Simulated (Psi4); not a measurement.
**PH (SMILES [PH]): UPBE/cc-pVTZ**

Aim: the energy change on altering one bond length of PH at UPBE/cc-pVTZ, from 2 runs. 

The results are computed with Psi4 1.11.

2 further runs of the same task are left out: 1 that didn't finish, 1 set aside as unsound or not needed.

**What is known from experiment.**

The values here are for the free PH radical in the gas phase and its deuterated form PD, all taken from reference works. For the X ³Σ⁻ ground state, an equilibrium P–H bond length of 1.422 Å is tabulated [2]. Rotational analysis of the emission bands of ³¹P²H gives r₀ = 1.429 Å in the same state and 1.461 Å in the excited A ³Π state [3], so the bond lengthens by 0.032 Å on excitation. The r₀ values are effective lengths for the lowest vibrational level and include zero-point motion, which makes them longer than the equilibrium length by roughly 0.01 Å.

The rotational constants B₀, from the electronic emission spectrum, are 8.412 cm⁻¹ (X ³Σ⁻) and 8.025 cm⁻¹ (A ³Π) for ³¹P¹H, and 4.363 and 4.175 cm⁻¹ for the same two states of ³¹P²H [3]. Deuteration nearly halves B₀ because it almost doubles the reduced mass, while the drop from X to A in both isotopologues reflects the longer bond of the excited state. These constants also refer to the lowest vibrational level, and so lie slightly below the equilibrium constants.

The harmonic frequency ωₑ of the ground state is tabulated as 2380 cm⁻¹ [2], but this is an old value, and later measurements give about 2365 cm⁻¹. The electron affinity of the neutral radical is 1.03 eV [1].

Sources

[1] a printed reference work, on molecular dipole moments, polarizabilities and electron affinities
[2] a printed reference work, on ab initio calculations of small molecule properties
[3] a printed reference work, on spectroscopic constants of diatomic molecules

The runs below aren't set against these values.

## (1) Starting point

The species is PH (2 atoms), meant as a triplet with charge 0. SMILES: `[PH]`. The coordinates come from a PBE0-D4/def2-TZVP relaxation.

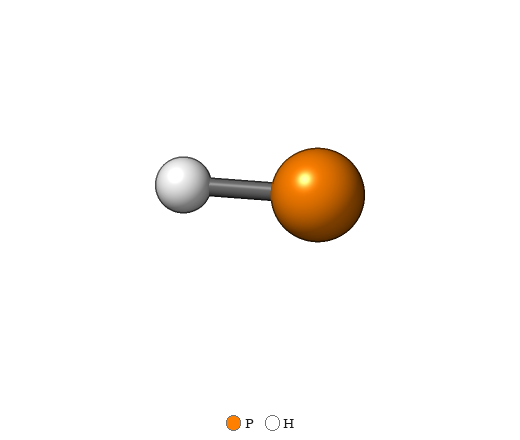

The structure, seen from a chosen angle (phosphorus orange, hydrogen white).

## (2) A single-point energy at UPBE/cc-pVTZ

Input file hp.xyz:

```xyz
2
HP
P      0.000000     0.000000    -0.014610
H      0.000000     0.000000     1.413680
```

Input file calc.py:

```python
import psi4

psi4.set_memory(1600000000)
psi4.set_num_threads(1)
psi4.set_output_file('run.log', False)

with open('hp.xyz') as f:
    atoms = ''.join(f.readlines()[2:])
mol = psi4.geometry('0 3\n' + atoms + 'symmetry c1')

psi4.set_options({
    'basis': 'cc-pVTZ',
    'reference': 'uks',
    'puream': True,
    'e_convergence': 1e-09,
    'd_convergence': 1e-08,
    'scf_type': 'pk',
    'dft_radial_points': 99,
    'dft_spherical_points': 590,
    'maxiter': 100,
})

E, wfn = psi4.energy('pbe', return_wfn=True)
print(f'total energy {E:.8f} hartree = {E * 27.211386:.5f} eV')
```

On the command line:

```sh
python calc.py
```

run.log:

```text
[...]
  Running in c1 symmetry.
[...]
  Nuclear repulsion =    5.557455530774563
[...]
  Multiplicity = 3
[...]
  Nalpha       = 9
  Nbeta        = 7
[...]
    Number of basis functions: 48
[...]
   @UKS iter   1:  -341.69191818720356   -2.70288e-01   5.80119e-03 ADIIS/DIIS
[...]
   @UKS iter  10:  -341.72580403333319   -1.42109e-12   3.82830e-09 DIIS
[...]
   @S^2 Observed:                2.006488049E+00
[...]
    Orbital Energies [Eh]
    ---------------------
    Alpha Occupied:
       1A    -76.362964     2A     -6.337823     3A     -4.558179
       4A     -4.558179     5A     -4.550925     6A     -0.563905
       7A     -0.311430     8A     -0.225222     9A     -0.225222
    Alpha Virtual:
      10A      0.001355    11A      0.139592    12A      0.211407
      13A      0.211407    14A      0.217953    15A      0.217953
      16A      0.235862    17A      0.235862    18A      0.238596
      19A      0.353985    20A      0.506209    21A      0.756080
      22A      0.756080    23A      1.013305    24A      1.162465
      25A      1.162465    26A      1.164437    27A      1.164437
[...]
  @UKS Final Energy:  -341.72580403333319
   => Energetics <=
    Nuclear Repulsion Energy =              5.5574555307745630
    One-Electron Energy =                -483.1979319993214403
    Two-Electron Energy =                 159.2833588993455578
    DFT Exchange-Correlation Energy =     -23.3686864641318763
    Empirical Dispersion Energy =           0.0000000000000000
    VV10 Nonlocal Energy =                  0.0000000000000000
    Total Energy =                       -341.7258040333331905
[...]
 Multipole Moments:
 ------------------------------------------------------------------------------------
     Multipole            Electronic (a.u.)      Nuclear  (a.u.)        Total (a.u.)
 ------------------------------------------------------------------------------------
 L = 1.  Multiply by 2.5417464519 to convert [e a0] to [Debye]
 Dipole X            :          0.0000000            0.0000000            0.0000000
 Dipole Y            :         -0.0000000            0.0000000           -0.0000000
 Dipole Z            :         -1.1504445            1.3381952            0.1877507
 Magnitude           :                                                    0.1877507
[...]
```

On the terminal:

```text
total energy -341.72580403 hartree = -9298.83276 eV
```

It took 5.4 s on 1 thread of Intel Xeon Platinum 8488C (Sapphire Rapids), shared host; peak memory 0.56 GiB.

## (3) The distorted shape: energy and forces at UPBE/cc-pVTZ

Input file job.in:

```
memory 1.6 GB

molecule molecule1 {
  0 3
  P      0.000000     0.000000    -0.228820
  H      0.000000     0.000000     1.413680
  symmetry c1
}

set basis cc-pVTZ
set reference uks
set puream true
set e_convergence 1e-09
set d_convergence 1e-08
set scf_type pk
set dft_radial_points 99
set dft_spherical_points 590
set maxiter 100

result, w = gradient("pbe", return_wfn=True)
oeprop(w, "DIPOLE", "WIBERG_LOWDIN_INDICES", "LOWDIN_CHARGES", title="PBE")
print_variables()
```

On the command line:

```sh
psi4 -i job.in -o job.out -n 1
```

job.out:

```text
[...]
  Running in c1 symmetry.
[...]
  Nuclear repulsion =    4.832668590593607
[...]
  Multiplicity = 3
[...]
  Nalpha       = 9
  Nbeta        = 7
[...]
    Number of basis functions: 48
[...]
   @UKS iter   1:  -341.68835840281929   -3.16909e-01   5.36746e-03 ADIIS/DIIS
[...]
   @UKS iter  10:  -341.71584147548606   -9.03810e-12   4.84617e-09 DIIS
[...]
   @S^2 Observed:                2.007279775E+00
[...]
    Orbital Energies [Eh]
    ---------------------
    Alpha Occupied:
       1A    -76.377178     2A     -6.348638     3A     -4.568785
       4A     -4.568785     5A     -4.563096     6A     -0.547679
       7A     -0.300846     8A     -0.226602     9A     -0.226602
    Alpha Virtual:
      10A     -0.040014    11A      0.156820    12A      0.210551
      13A      0.210551    14A      0.216341    15A      0.216341
      16A      0.232633    17A      0.234282    18A      0.234282
      19A      0.331376    20A      0.452952    21A      0.706340
      22A      0.706340    23A      1.002091    24A      1.158924
      25A      1.158924    26A      1.169877    27A      1.169877
[...]
  @UKS Final Energy:  -341.71584147548606
   => Energetics <=
    Nuclear Repulsion Energy =              4.8326685905936069
    One-Electron Energy =                -481.6963863116646394
    Two-Electron Energy =                 158.4676785117956683
    DFT Exchange-Correlation Energy =     -23.3198022662106581
    Empirical Dispersion Energy =           0.0000000000000000
    VV10 Nonlocal Energy =                  0.0000000000000000
    Total Energy =                       -341.7158414754860587
[...]
  -Total Gradient:
     Atom            X                  Y                   Z
    ------   -----------------  -----------------  -----------------
       1       -0.000000000000     0.000000000000    -0.045622757645
       2        0.000000000000    -0.000000000000     0.045622690732
[...]
 Multipole Moments:
 ------------------------------------------------------------------------------------
     Multipole            Electronic (a.u.)      Nuclear  (a.u.)        Total (a.u.)
 ------------------------------------------------------------------------------------
 L = 1.  Multiply by 2.5417464519 to convert [e a0] to [Debye]
 Dipole X            :         -0.0000000            0.0000000           -0.0000000
 Dipole Y            :          0.0000000            0.0000000            0.0000000
 Dipole Z            :         -1.4654539            1.5388931            0.0734392
 Magnitude           :                                                    0.0734392
[...]
```

Run time: 7.2 s. Hardware: 1 thread of Intel Xeon Platinum 8488C (Sapphire Rapids), shared host; peak memory 0.56 GiB.

## (4) Outcome

At UPBE/cc-pVTZ:

```
                                                         quantity          value
                                        first shape: total energy  -341.72580 Eh
                                       first shape: dipole moment         0.48 D
                  first shape: HOMO energy (highest over α and β)       -6.13 eV
                   first shape: LUMO energy (lowest over α and β)       -3.89 eV
                                                first shape: ⟨S²⟩          2.006
                                    distorted shape: total energy  -341.71584 Eh
                                   distorted shape: dipole moment         0.19 D
              distorted shape: HOMO energy (highest over α and β)       -6.17 eV
               distorted shape: LUMO energy (lowest over α and β)       -3.92 eV
                                            distorted shape: ⟨S²⟩          2.007
                        distorted shape: largest force on an atom     2.346 eV/Å
energy change with the P1–H2 bond stretched from 1.428 to 1.643 Å       0.271 eV
```

With the P1–H2 bond stretched from 1.428 to 1.643 Å the energy rises by 0.27 eV (6.3 kcal/mol). The first shape isn't relaxed at this level, so the change isn't measured from a minimum.
